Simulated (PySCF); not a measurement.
**HS (SMILES [SH]) at U-wB97X-V/6-31G(d) (spherical functions)**

Aim: the vertical doublet–quartet gap of HS at U-wB97X-V/6-31G* (spherical functions), from 2 runs. 

The results are computed with PySCF 2.14.0.

11 further runs of the same task are left out: 11 set aside as unsound or not needed.

**Experimental background.**

HS is a diatomic radical with a single S–H σ bond and an unpaired electron in a π orbital that is essentially a sulfur 3p lone-pair orbital. All values here are taken from reference works.

The ground-state bond length is 1.341 Å [9], in line with the usual equilibrium distance. The harmonic frequency of the same state is 2697.0 cm⁻¹ [9]; this is an older value, and later measurements run from about the same figure to some 15 cm⁻¹ above it. The bond dissociation energy D₀ is given as 3.53 eV [8], which is low against the usual value of about 3.6 eV. As a D₀, it is smaller than the well depth of a calculated potential curve by the zero-point energy, about 0.17 eV.

The bond is only weakly polar, with a dipole moment of 0.758 D [7].

Removing an electron from the π shell takes 10.4219 ± 0.0004 eV [4]. Adding one fills that shell and gives closed-shell HS⁻; the electron affinity is listed as 2.319 ± 0.01 eV [5] and as 2.314 eV [6], a difference that lies within the uncertainty of the first.

For the gas-phase enthalpy of formation, the values are 143.0 ± 0.8 kJ/mol at 298 K [3], 138.5 ± 8 kJ/mol at 298 K [2] and 145 ± 20 kJ/mol [1]. They span 6.5 kJ/mol and agree within their uncertainties, the first being much the most tightly bounded.

Sources

[1] a printed reference work, on thermochemical and electrochemical data tables
[2] a printed reference work, on heats of formation of free radicals
[3] a printed reference work, on enthalpies of formation of free radicals
[4] a printed reference work, on ionisation energies of gas-phase atoms and small molecules
[5] a printed reference work, on electron affinities from negative-ion charge transfer reactions
[6] a printed reference work, on electron affinities and ionization of atoms and molecules
[7] a printed reference work, on electric dipole moments of small molecules
[8] a printed reference work, on spectroscopic constants of diatomic molecules
[9] a printed reference work, on ab initio calculations of small molecule properties

The runs below aren't set against these values.

## (1) Starting point

HS: 2 atoms, total charge 0, spin state doublet. As SMILES, `[SH]`. Geometry: relaxed at GFN2-xTB.

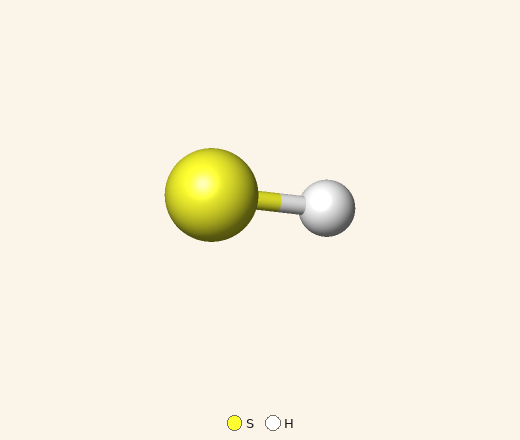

The structure, seen from a chosen angle (sulfur yellow, hydrogen white).

## (2) A single-point energy at U-wB97X-V/6-31G(d) (spherical functions)

Input file input.py:

```python
from pyscf import gto, dft

mol = gto.M(
    atom=[
    ('S', (0.568010, -0.185670, 0.292090)),
    ('H', (-0.568010, 0.185670, -0.292090)),
],
    spin=1,
    charge=0,
    max_memory=1860,
    verbose=4,
    basis='6-31g*',
)

mf = dft.UKS(mol)
mf.xc = 'wb97x-v'
mf.grids.level = 5
mf.conv_tol = 1e-10
mf.nlcgrids.level = 1
mf.kernel()
if not mf.converged:
    mf = mf.newton().run(mf.mo_coeff, mf.mo_occ)

energy = mf.e_tot
print('E(%s) = %.9f' % ('WB97X-V', energy))
```

On the command line:

```bash
$ OMP_NUM_THREADS=1 python input.py
```

The log of the run:

```text
PySCF version 2.14.0

[INPUT] num. atoms = 2
[INPUT] num. electrons = 17
[INPUT] charge = 0
[INPUT] spin (= nelec alpha-beta = 2S) = 1
[INPUT] symmetry False subgroup None
[INPUT] Mole.unit = angstrom
[INPUT] Symbol           X                Y                Z      unit          X                Y                Z       unit  Magmom
[INPUT]  1 S      0.568010000000  -0.185670000000   0.292090000000 AA    1.073383336014  -0.350865449548   0.551970103724 Bohr   0.0
[INPUT]  2 H     -0.568010000000   0.185670000000  -0.292090000000 AA   -1.073383336014   0.350865449548  -0.551970103724 Bohr   0.0

nuclear repulsion = 6.36460058197775
number of shells = 10
number of NR pGTOs = 55
number of NR cGTOs = 20
basis = 6-31g*
ecp = {}

[... 44 lines left out ...]
WARN: beta  nocc = 8  HOMO -0.315256491753271 >= LUMO -0.31525649056261
[... 1 line left out ...]
WARN: HOMO -0.315256490562608 >= LUMO -0.31525649056261
[... 38 lines left out ...]
converged SCF energy = -398.653731739886  <S^2> = 0.75231131  2S+1 = 2.00231
E(WB97X-V) = -398.653731740
```

Wall time 5.4 s (1 thread of Arm Neoverse V1, shared host); peak memory 0.18 GiB.

## (3) The quartet at the same level

Input file run.py:

```python
from pyscf import gto, dft

mol = gto.M(
    atom='''
S    0.568010  -0.185670   0.292090
H   -0.568010   0.185670  -0.292090
''',
    max_memory=1860,
    basis='6-31g*',
    spin=3,
    verbose=3,
)

mf = dft.UKS(mol)
mf.xc = 'wb97x-v'
mf.nlcgrids.level = 1
mf.grids.level = 5
mf.conv_tol = 1e-10
mf.kernel()
if not mf.converged:
    mf = mf.newton().run(mf.mo_coeff, mf.mo_occ)

e_tot = mf.e_tot
print('Final energy', e_tot)
```

On the command line:

```bash
$ OMP_NUM_THREADS=1 python run.py
```

The log of the run:

```text
WARN: HOMO 0.0880104232109791 >= LUMO -0.315256491753271

WARN: HOMO -0.139269522518866 >= LUMO -0.143902843350485

converged SCF energy = -398.418500913022  <S^2> = 3.7512404  2S+1 = 4.0006202
Final energy -398.41850091302246
```

It took 5.4 s on 1 thread of Arm Neoverse V1, shared host; peak memory 0.18 GiB.

## (4) Results

At U-wB97X-V/6-31G* (spherical functions):

| quantity | value |
| --- | --- |
| doublet: total energy | -398.65373 Eh |
| doublet: dipole moment | 1.13 D |
| doublet: HOMO energy (highest over α and β) | -9.79 eV |
| doublet: LUMO energy (lowest over α and β) | -2.27 eV |
| doublet: ⟨S²⟩ | 0.752 |
| quartet: total energy | -398.41850 Eh |
| quartet: dipole moment | 0.64 D |
| quartet: HOMO energy (highest over α and β) | -3.42 eV |
| quartet: LUMO energy (lowest over α and β) | -2.88 eV |
| quartet: ⟨S²⟩ | 3.751 |
| vertical energy of the quartet above the doublet | 6.401 eV |

What this shows: At this shape the quartet lies 6.40 eV (148 kcal/mol) above the doublet.
